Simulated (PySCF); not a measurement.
# AsF3 (arsenic trifluoride): levels of theory compared

Aim: a comparison of 6 runs (B2PLYP/cc-pVDZ, BHLYP/cc-pVDZ, M06-L/cc-pVDZ, PBE0/cc-pVDZ, B3LYP/6-31G*, SCS-MP2/cc-pVDZ) of AsF3 (arsenic trifluoride). The job is set up through a Python script.

The results are computed with PySCF 2.14.0.

1 further run of the same task is left out (set aside as unsound or not needed).

**Experimental background.**

Arsenic trifluoride is a pyramidal molecule of C₃ᵥ symmetry. The values below are for the gas and are taken from reference works.

The As–F bond length is given as 1.706 Å [8], as 1.710 Å from electron diffraction and microwave work [7], and, in an older value, as 1.712 ± 0.005 Å [9]. The F–As–F angle is given as 95.8° [5], 95.9°, again from electron diffraction and microwave work [7], and 96.2° [6]. These values span 0.006 Å and 0.4°. A rotational constant of 0.1961011 cm⁻¹ is listed [10]; its size matches B, for rotation about an axis perpendicular to the threefold axis. Arsenic and fluorine each have a single stable isotope, so it refers to one isotopologue.

The vibrational frequencies are 738.5 cm⁻¹ for the symmetric stretch ν₁ (A₁), 336.8 cm⁻¹ for the symmetric bend ν₂ (A₁), 698.8 cm⁻¹ for the degenerate stretch ν₃ (E) and 262.0 cm⁻¹ for the degenerate bend ν₄ (E) [4]. Anharmonicity places observed stretching fundamentals below the harmonic frequencies, here by roughly 1%, which is far more than the last quoted digit.

The electric dipole moment is 2.59 ± 0.05 D [3]. In the ultraviolet photoelectron spectrum the first band, assigned to ionisation from an a₁ orbital, has a vertical energy of 13.00 eV [11].

The enthalpy of formation of the gas from the elements is −187.80 kcal/mol at 298 K and −186.82 kcal/mol at 0 K [2]. An older compilation gives −218.3 kcal/mol at 25 °C [1]; this is about 30 kcal/mol more negative than the usual value, near −188 kcal/mol, and is doubtful. Zero-point energy is greater in the molecule than in the elements from which it forms, so a static reaction energy should be more negative than the 0 K enthalpy, by roughly 2 kcal/mol.

Sources

[1] a printed reference work, on standard heats of formation of inorganic compounds
[2] a printed reference work, on standard thermochemical data for arsenic and barium compounds
[3] a printed reference work, on gas-phase electric dipole moments of inorganic molecules
[4] a printed reference work, on vibrational frequencies of pyramidal inorganic molecules and ions
[5] a printed reference work, on bond angles and electron pair repulsion in molecules
[6] a printed reference work, on shapes of AB3 molecules and bond angles
[7] a printed reference work, on gas-phase structures of small inorganic molecules
[8] a printed reference work, on bond lengths and angles of gas-phase molecules
[9] a printed reference work, on bonding and structure of organoarsenic and organoantimony compounds
[10] a printed reference work, on rotational constants and geometries of four-atomic molecules
[11] a printed reference work, on ultraviolet photoelectron ionization energies of small molecules

This is context; the session makes no direct comparison.

## Step 1: The structure to begin with

AsF3: 4 atoms, total charge 0, spin state singlet. As SMILES, `F[As](F)F`. One bond was lengthened or shortened from a relaxed shape.

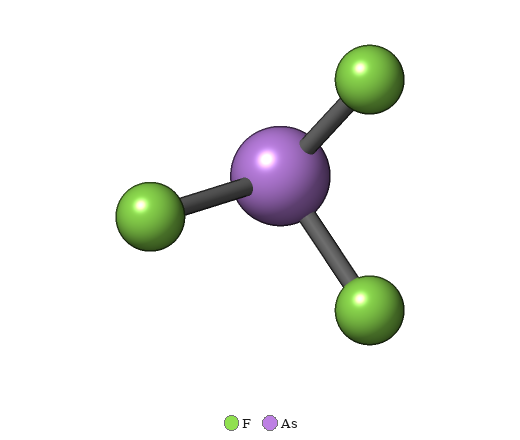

Viewed from a chosen angle; fluorine green, arsenic purple.

## Step 2: A single-point energy at B2PLYP/cc-pVDZ (run 1)

input.py reads:

```python
from pyscf import gto, dft, mp

system = gto.M(
    atom='F -0.443458 0.523517 1.585896; As -0.461950 -0.457240 -0.125630; F 1.203970 -0.865930 -0.112740; F -0.296160 0.927580 -1.124280',
    basis='cc-pvdz',
    max_memory=1860,
    charge=0,
    verbose=4,
)

mf = dft.RKS(system)
mf.xc = '0.53*HF + 0.47*B88, 0.73*LYP'
mf.grids.level = 5
mf.conv_tol = 1e-10
mf.kernel()
if not mf.converged:
    mf = mf.newton().run(mf.mo_coeff, mf.mo_occ)

pt = mp.MP2(mf, frozen=12).run()
etot = mf.e_tot + 0.27 * pt.e_corr
print('PT2 part  %.8f' % (0.27 * pt.e_corr))
print('E = %.10f Eh' % etot)
```

The run is started by

```console
$ OMP_NUM_THREADS=1 python input.py
```

The log of the run:

```text
PySCF version 2.14.0

[... 74 lines left out ...]
converged SCF energy = -2534.57847525671
[... 1 line left out ...]
******** <class 'pyscf.mp.mp2.RMP2'> ********
nocc = 18, nmo = 57
frozen orbitals 12
E(RMP2) = -2535.42433163339  E_corr = -0.845856376683527
E(SCS-RMP2) = -2535.39041243803  E_corr = -0.811937181325334
E_corr(same-spin) = -0.234335158494113
E_corr(oppo-spin) = -0.611521218189414
PT2 part  -0.22838122
E = -2534.8068564784 Eh
```

Run time: 11 s. Hardware: 1 thread of Arm Neoverse V1, shared host; peak memory 0.36 GiB.

## Step 3: The energy at BHLYP/cc-pVDZ (run 2)

job.py reads:

```python
from pyscf import gto, dft

mol = gto.Mole()
mol.atom = 'F -0.443458 0.523517 1.585896; As -0.461950 -0.457240 -0.125630; F 1.203970 -0.865930 -0.112740; F -0.296160 0.927580 -1.124280'
mol.verbose = 3
mol.max_memory = 1860
mol.spin = 0
mol.basis = 'cc-pvdz'
mol.build()

myscf = dft.RKS(mol)
myscf.xc = 'bhandhlyp'
myscf.grids.level = 5
myscf.conv_tol = 1e-10
myscf.kernel()
if not myscf.converged:
    myscf = myscf.newton().run(myscf.mo_coeff, myscf.mo_occ)

energy = myscf.e_tot
print(f'total energy: {energy:.8f} hartree')
```

The run is started by

```console
$ OMP_NUM_THREADS=1 python job.py
```

The log of the run:

```text
converged SCF energy = -2535.29788688423
total energy: -2535.29788688 hartree
```

Wall time 11 s (1 thread of Arm Neoverse V1, shared host); peak memory 0.36 GiB.

Runs 3 to 5 aren't shown in full; the table further down has their settings and results.

## Step 4: A single-point energy at SCS-MP2/cc-pVDZ (run 6)

run.py reads:

```python
from pyscf import gto, scf, mp

molecule = gto.M(
    atom='''
F   -0.443458   0.523517   1.585896
As  -0.461950  -0.457240  -0.125630
F    1.203970  -0.865930  -0.112740
F   -0.296160   0.927580  -1.124280
''',
    basis='cc-pvdz',
    max_memory=1860,
    spin=0,
    verbose=4,
)

mf = scf.RHF(molecule)
mf.conv_tol = 1e-10
mf.kernel()
if not mf.converged:
    mf = mf.newton().run(mf.mo_coeff, mf.mo_occ)

pt = mp.MP2(mf, frozen=12).run()
etot = mf.e_tot + 1.2 * pt.e_corr_os + pt.e_corr_ss / 3
print(f'total energy: {etot:.8f} hartree')
```

The run is started by

```console
$ OMP_NUM_THREADS=1 python run.py
```

The log of the run:

```text
PySCF version 2.14.0

[... 60 lines left out ...]
converged SCF energy = -2532.52692440587
[... 1 line left out ...]
******** <class 'pyscf.mp.mp2.RMP2'> ********
nocc = 18, nmo = 57
frozen orbitals 12
E(RMP2) = -2533.21995193566  E_corr = -0.693027529790647
E(SCS-RMP2) = -2533.19344840254  E_corr = -0.666523996672575
E_corr(same-spin) = -0.190510429703309
E_corr(oppo-spin) = -0.502517100087338
total energy: -2533.19344840 hartree
```

Wall time 1.6 s (1 thread of Arm Neoverse V1, shared host); peak memory 0.15 GiB.

## Step 5: Overview of the runs

| run | level | frozen core orbitals | integration grid | energy (Eh) | dipole moment (D) of the reference | HOMO energy (eV) | LUMO energy (eV) | wall time |
| --- | --- | --- | --- | --- | --- | --- | --- | --- |
| 1 | B2PLYP/cc-pVDZ | 12 | 5 | -2534.806856 | 3.59 | -11.20 | -0.54 | 11 s |
| 2 | BHLYP/cc-pVDZ | – | 5 | -2535.297887 | 3.59 | -11.26 | -0.89 | 11 s |
| 3 | M06-L/cc-pVDZ | – | 5 | -2535.342214 | 3.31 | -8.42 | -2.38 | 22 s |
| 4 | PBE0/cc-pVDZ | – | 5 | -2534.875071 | 3.26 | -9.77 | -1.79 | 11 s |
| 5 | B3LYP/6-31G* (spherical functions) | – | 5 | -2535.187065 | 3.02 | -9.39 | -1.91 | 13 s |
| 6 | SCS-MP2/cc-pVDZ | 12 | – | -2533.193448 | 3.96 | -13.53 | 1.65 | 1.6 s |

## Step 6: What came out

| quantity | value |
| --- | --- |
| run 6: total energy | -2533.19345 Eh |
| run 6: dipole moment (Hartree–Fock density) | 3.96 D |
| run 6: HOMO energy (Hartree–Fock orbitals) | -13.53 eV |
| run 6: LUMO energy (Hartree–Fock orbitals) | 1.65 eV |
| run 6: HOMO–LUMO gap (Hartree–Fock orbitals) | 15.18 eV |
| run 6: correlation energy (12 core orbitals frozen) | -666.5 mEh |

In words: Over runs 1, 2, 3, 4, 5 the dipole moment (its size) runs from 3.02 D (B3LYP/6-31G*) to 3.59 D (B2PLYP/cc-pVDZ). The two ends differ in method and basis. A double hybrid's value is that of its SCF part. Over runs 1, 2, 3, 4, 5 the HOMO–LUMO gap runs from 6.04 eV (M06-L/cc-pVDZ) to 10.66 eV (B2PLYP/cc-pVDZ). Totals of different functionals can't be ranked against each other. All runs together took 69 s, the longest 22 s.
